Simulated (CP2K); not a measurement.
**GeH4 (germane) at PBE0/TZV2P-MOLOPT-PBE0-GTH (core potential)**

What is the vertical ionisation energy of GeH4 (germane) at PBE0/TZV2P-MOLOPT-PBE0-GTH (core potential)? 

Program for the calculation: CP2K 2026.2.

2 further runs of the same task are left out: 2 set aside as unsound or not needed.

**What is known from experiment.**

All the values below are taken from reference works and serve as general checks on a calculation rather than fine tests.

The Ge-H bond length of the tetrahedral molecule is given as 1.5251 Å, from infrared and Raman spectroscopy [2], and as 1.527 Å [1]. The two differ by about 0.002 Å, so either can serve as the reference for a computed geometry.

The fundamentals from vibrational spectroscopy are ν1 (a1) at 2106 cm⁻¹, ν2 (e) at 930.9 cm⁻¹, ν3 (t2) at 2113.6 cm⁻¹ and ν4 (t2) at 819.3 cm⁻¹ [3]. The antisymmetric stretch is also listed at 2114 cm⁻¹ [1]. In these older values the two stretches lie about 8 cm⁻¹ apart; later high-resolution work puts them closer still, within roughly 1 cm⁻¹, so their order is a poor test of a harmonic calculation. Against a static calculation, zero-point motion lengthens the bond by roughly 0.01 Å, and anharmonicity lowers the stretching fundamentals by roughly 80 cm⁻¹ from their harmonic values.

Soft X-ray absorption shows Ge 3p excitation lines at 124.7 and 129.7 eV [4]. These compare with energies of core-excited states, not with ground-state orbital energies.

The ⁷³Ge NMR shift is −283.7 ppm relative to Me4Ge [5], probably measured in the liquid or in solution rather than in the gas, so it is only a rough guide for the free molecule; a computed counterpart needs the shielding of both molecules at the same level of theory.

Two energies call for caution. The proton affinity, for formation of GeH5⁺, is 166.2 kcal/mol from work of 1980 [6]; it is tied to the scale of its time, and the later scale is higher. The first ionisation potential is listed as 11.33 eV [6], an old onset value well above the adiabatic threshold of about 10.5 eV from later photoionisation work, and it is not a sound reference for an adiabatic calculation.

Sources

[1] a printed reference work, on XH stretching frequencies of simple hydrides
[2] a printed reference work, on gas-phase molecular structures, bond lengths and angles
[3] a printed reference work, on vibrational frequencies of small polyatomic molecules
[4] a printed reference work, on synchrotron absorption and photoionization spectroscopy of molecules
[5] a printed reference work, on NMR chemical shifts of germanium, tin and lead
[6] a printed reference work, on gas-phase ion energetics and ionization potentials

The runs below aren't set against these values.

**1. The molecule**

GeH4: 5 atoms, total charge 0, spin state singlet. SMILES: `[GeH4]`. The coordinates come from a PBE0-D4/def2-TZVP relaxation.

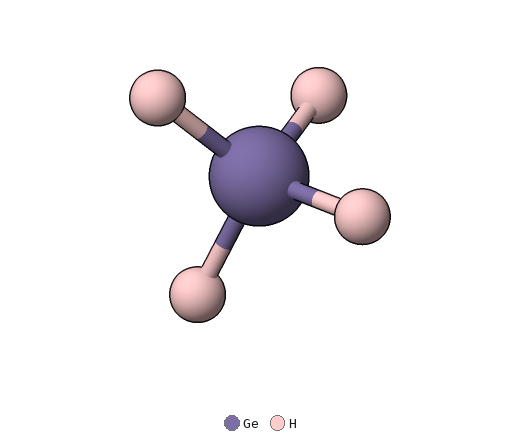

The structure, seen from a chosen angle (germanium purple, hydrogen pink).

**2. The energy at PBE0/TZV2P-MOLOPT-PBE0-GTH (core potential)**

Input file molecule.xyz:

```xyz
5

Ge     0.000100     0.000100     0.000000
H      1.148100    -0.756300     0.680600
H     -1.238800    -0.030000     0.904200
H     -0.329200    -0.669100    -1.340600
H      0.419800     1.455400    -0.244100
```

Input file qs.inp:

```
&GLOBAL
    PROJECT qs
    RUN_TYPE ENERGY
    PRINT_LEVEL MEDIUM
&END GLOBAL

&FORCE_EVAL
    METHOD Quickstep
    &DFT
        BASIS_SET_FILE_NAME BASIS_MOLOPT_UZH
        BASIS_SET_FILE_NAME BASIS_ADMM_UZH
        POTENTIAL_FILE_NAME POTENTIAL_UZH
        ! Quickstep
        &QS
            METHOD GPW
            EPS_DEFAULT 1.0E-10
        &END QS
        ! real-space grids
        &MGRID
            CUTOFF 400
            REL_CUTOFF 50
            NGRIDS 4
        &END MGRID
        ! isolated system
        &POISSON
            PERIODIC NONE
            POISSON_SOLVER MULTIPOLE
        &END POISSON
        ! self-consistent field
        &SCF
            SCF_GUESS ATOMIC
            EPS_SCF 1.0E-06
            MAX_SCF 40
            &OT
                MINIMIZER DIIS
                PRECONDITIONER FULL_ALL
            &END OT
            &OUTER_SCF
                EPS_SCF 1.0E-06
                MAX_SCF 8
            &END OUTER_SCF
        &END SCF
        &XC
            &XC_FUNCTIONAL
                &PBE
                    SCALE_X 0.75
                    SCALE_C 1.0
                &END PBE
            &END XC_FUNCTIONAL
            &HF
                FRACTION 0.25
                &SCREENING
                    EPS_SCHWARZ 1.0E-09
                &END SCREENING
                &MEMORY
                    MAX_MEMORY 1050
                &END MEMORY
            &END HF
        &END XC
        &AUXILIARY_DENSITY_MATRIX_METHOD
            ADMM_TYPE ADMMS
            EXCH_CORRECTION_FUNC PBEX
        &END AUXILIARY_DENSITY_MATRIX_METHOD
        &PRINT
            &MOMENTS
                PERIODIC F
                REFERENCE COM
                MAX_MOMENT 1
            &END MOMENTS
            &MO_CUBES
                NLUMO 1
                NHOMO -1
                WRITE_CUBE F
            &END MO_CUBES
            &HIRSHFELD OFF
            &END HIRSHFELD
        &END PRINT
    &END DFT
    ! structure
    &SUBSYS
        &CELL
            ABC 9.4 9.2 9.2
            PERIODIC NONE
        &END CELL
        &TOPOLOGY
            COORD_FILE_NAME molecule.xyz
            COORD_FILE_FORMAT XYZ
            &CENTER_COORDINATES
            &END CENTER_COORDINATES
        &END TOPOLOGY
        &KIND Ge
            BASIS_SET ORB TZV2P-MOLOPT-PBE0-GTH-q4
            BASIS_SET AUX_FIT admm-tzp-q4
            POTENTIAL GTH-PBE0-q4
        &END KIND
        &KIND H
            BASIS_SET ORB TZV2P-MOLOPT-PBE0-GTH-q1
            BASIS_SET AUX_FIT admm-tzp-q1
            POTENTIAL GTH-PBE0-q1
        &END KIND
    &END SUBSYS
&END FORCE_EVAL
```

The run is started by

```console
$ OMP_NUM_THREADS=1 cp2k.psmp -i qs.inp -o qs.out
```

Standard output:

```text
CP2K| version string:                                       CP2K version 2026.2
[...]
 GLOBAL| Method name                                                        CP2K
[...]
 GLOBAL| Run type                                                         ENERGY
[...]
 DFT| Spin restricted Kohn-Sham (RKS) calculation                            RKS
 DFT| Multiplicity                                                             1
[...]
 DFT| Charge                                                                   0
[...]
 FUNCTIONAL| PBE:
 QS| Method:                                                                 GPW
[...]
 QS| Density cutoff [a.u.]:                                                200.0
[...]
 QS| Relative density cutoff [a.u.]:                                        25.0
[...]
                             - Atoms:                                          5
[...]
                             - Spherical basis functions:                     85
[...]
 Number of electrons:                                                          8
[...]
     1 OT DIIS     0.15E+00    2.2     0.18705521        -5.1354237788 -5.14E+00
[...]
    20 OT DIIS     0.15E+00    2.0     0.00000086        -6.2512200569 -2.88E-11
  *** SCF run converged in    20 steps ***
[...]
  Overlap energy of the core charge distribution:               0.00000194086758
  Self energy of the core charge distribution:                -14.10109912363393
  Core Hamiltonian energy:                                      3.83504542495580
  Hartree energy:                                               6.54050191904041
  Exchange-correlation energy:                                 -1.94498553188913
  Hartree-Fock Exchange energy:                                -0.58068468623793
  Total energy:                                                -6.25122005689719
[...]
                     Mulliken Population Analysis
 #  Atom  Element  Kind  Atomic population                           Net charge
       1     Ge       1          3.943145                              0.056855
       2     H        2          1.014455                             -0.014455
       3     H        2          1.014294                             -0.014294
       4     H        2          1.014177                             -0.014177
       5     H        2          1.013929                             -0.013929
 # Total charge                              8.000000                  0.000000
[...]
  Dipole moment [Debye]
    X= -0.6605817E-04 Y=  0.4070164E-02 Z= -0.2360645E-02  Total=      0.0047057
[...]
 WARNING : did not converge in ot_eigensolver
 number of iterations          299  exceeded maximum
 current gradient / target gradient   9.8880144599401302E-005  /    1.0000000000000001E-005
[...]
 HOMO - LUMO gap [eV] :   11.048062
 ENERGY| Total FORCE_EVAL ( QS ) energy [hartree]             -6.251220056897190
[...]
```

Wall time 43 s (1 thread of Arm Neoverse V1, shared host); peak memory 0.84 GiB.

**3. The doublet cation, same level**

Input file job.inp:

```
&GLOBAL
 PROJECT job
 RUN_TYPE ENERGY
 PRINT_LEVEL MEDIUM
&END GLOBAL

&FORCE_EVAL
 METHOD Quickstep
 &DFT
  BASIS_SET_FILE_NAME BASIS_MOLOPT_UZH
  BASIS_SET_FILE_NAME BASIS_ADMM_UZH
  POTENTIAL_FILE_NAME POTENTIAL_UZH
  CHARGE 1
  MULTIPLICITY 2
  SPIN_POLARIZED T
  &QS
   METHOD GPW
   EPS_DEFAULT 1.0E-10
  &END QS
  &MGRID
   CUTOFF 400
   REL_CUTOFF 50
   NGRIDS 4
  &END MGRID
  &POISSON
   PERIODIC NONE
   POISSON_SOLVER MULTIPOLE
  &END POISSON
  &SCF
   SCF_GUESS ATOMIC
   EPS_SCF 1.0E-06
   MAX_SCF 40
   &OT ON
    MINIMIZER DIIS
    PRECONDITIONER FULL_ALL
   &END OT
   &OUTER_SCF
    EPS_SCF 1.0E-06
    MAX_SCF 5
   &END OUTER_SCF
  &END SCF
  &XC
   &XC_FUNCTIONAL
    &PBE
     SCALE_X 0.75
     SCALE_C 1.0
    &END PBE
   &END XC_FUNCTIONAL
   &HF
    FRACTION 0.25
    &SCREENING
     EPS_SCHWARZ 1.0E-09
     SCREEN_ON_INITIAL_P F
    &END SCREENING
    &INTERACTION_POTENTIAL
     POTENTIAL_TYPE COULOMB
    &END INTERACTION_POTENTIAL
    &MEMORY
     MAX_MEMORY 1050
    &END MEMORY
   &END HF
  &END XC
  &AUXILIARY_DENSITY_MATRIX_METHOD
   ADMM_TYPE ADMMS
   EXCH_CORRECTION_FUNC PBEX
  &END AUXILIARY_DENSITY_MATRIX_METHOD
  &PRINT
   &MOMENTS
    PERIODIC F
    REFERENCE COM
    MAX_MOMENT 1
   &END MOMENTS
   &MO_CUBES
    NLUMO 5
    NHOMO -1
    WRITE_CUBE F
   &END MO_CUBES
   &HIRSHFELD OFF
   &END HIRSHFELD
  &END PRINT
 &END DFT
 &SUBSYS
  &CELL
   ABC [angstrom] 9.4 9.2 9.2
   PERIODIC NONE
  &END CELL
  &COORD
   UNIT bohr
   Ge     0.0001890     0.0001890     0.0000000
   H      2.1695946    -1.4291999     1.2861476
   H     -2.3409927    -0.0566918     1.7086904
   H     -0.6220978    -1.2644157    -2.5333668
   H      0.7933070     2.7503074    -0.4612821
  &END COORD
  &TOPOLOGY
   &CENTER_COORDINATES
   &END CENTER_COORDINATES
  &END TOPOLOGY
  &KIND Ge
   BASIS_SET ORB TZV2P-MOLOPT-PBE0-GTH-q4
   BASIS_SET AUX_FIT admm-tzp-q4
   POTENTIAL GTH-PBE0-q4
  &END KIND
  &KIND H
   BASIS_SET ORB TZV2P-MOLOPT-PBE0-GTH-q1
   BASIS_SET AUX_FIT admm-tzp-q1
   POTENTIAL GTH-PBE0-q1
  &END KIND
 &END SUBSYS
&END FORCE_EVAL
```

The run is started by

```console
$ OMP_NUM_THREADS=1 cp2k.psmp -i job.inp > job.out 2>&1
```

Standard output:

```text
CP2K| version string:                                       CP2K version 2026.2
[...]
 GLOBAL| Method name                                                        CP2K
[...]
 GLOBAL| Run type                                                         ENERGY
[...]
 DFT| Spin unrestricted (spin-polarized) Kohn-Sham calculation               UKS
 DFT| Multiplicity                                                             2
[...]
 DFT| Charge                                                                   1
[...]
 FUNCTIONAL| PBE:
 QS| Method:                                                                 GPW
[...]
 QS| Density cutoff [a.u.]:                                                200.0
[...]
 QS| Relative density cutoff [a.u.]:                                        25.0
[...]
                             - Atoms:                                          5
[...]
                             - Spherical basis functions:                     85
[...]
 Number of electrons:                                                          4
[...]
     1 OT DIIS     0.15E+00    5.4     0.08654702        -5.0397163612 -5.04E+00
[...]
    30 OT DIIS     0.15E+00    5.1     0.00000090        -5.8051913854 -8.22E-10
  *** SCF run converged in    30 steps ***
[...]
  Overlap energy of the core charge distribution:               0.00000194086799
  Self energy of the core charge distribution:                -14.10109912363393
  Core Hamiltonian energy:                                      3.61104634043729
  Hartree energy:                                               6.89611857917783
  Exchange-correlation energy:                                 -1.70836743780911
  Hartree-Fock Exchange energy:                                -0.50289168446087
  Total energy:                                                -5.80519138542080
[...]
                     Mulliken Population Analysis
 #  Atom  Element  Kind  Atomic population (alpha,beta) Net charge  Spin moment
       1     Ge       1         1.857750     1.611623     0.530627     0.246127
       2     H        2         0.535143     0.347420     0.117437     0.187723
       3     H        2         0.535940     0.346059     0.118001     0.189881
       4     H        2         0.535800     0.346730     0.117470     0.189070
       5     H        2         0.535367     0.348168     0.116465     0.187199
 # Total charge and spin        4.000000     3.000000     1.000000     1.000000
[...]
  Dipole moment [Debye]
    X= -0.7100472E-02 Y= -0.1427249E-02 Z= -0.2494697E-02  Total=      0.0076601
[...]
 WARNING : did not converge in ot_eigensolver
 number of iterations          299  exceeded maximum
 current gradient / target gradient   1.8222315826885968E-004  /    1.0000000000000001E-005
[...]
 WARNING : did not converge in ot_eigensolver
 number of iterations          299  exceeded maximum
 current gradient / target gradient   6.6274262583161832E-004  /    1.0000000000000001E-005
[...]
 HOMO - LUMO gap [eV] :    1.964204
 ENERGY| Total FORCE_EVAL ( QS ) energy [hartree]             -5.805191385420801
[...]
```

It took 2.7 min on 1 thread of Arm Neoverse V1, shared host; peak memory 1.1 GiB.

**4. What came out**

At PBE0/TZV2P-MOLOPT-PBE0-GTH (core potential):

| quantity | value |
| --- | --- |
| singlet GeH4: total energy | -6.25122 Eh |
| singlet GeH4: dipole moment | 0.00 D |
| singlet GeH4: HOMO energy | -9.60 eV |
| singlet GeH4: LUMO energy | 1.44 eV |
| singlet GeH4: HOMO–LUMO gap | 11.05 eV |
| doublet cation: total energy | -5.80519 Eh |
| doublet cation: HOMO energy (highest over α and β) | -16.63 eV |
| doublet cation: LUMO energy (lowest over α and β) | -14.66 eV |
| doublet cation: ⟨S²⟩ | 0.762 |
| vertical ionisation energy (to the doublet cation) | 12.137 eV |

In words: Removing an electron at fixed nuclei costs 12.14 eV (280 kcal/mol). −ε(HOMO) before ionisation, 9.60 eV, is 2.53 eV below this ionisation energy.
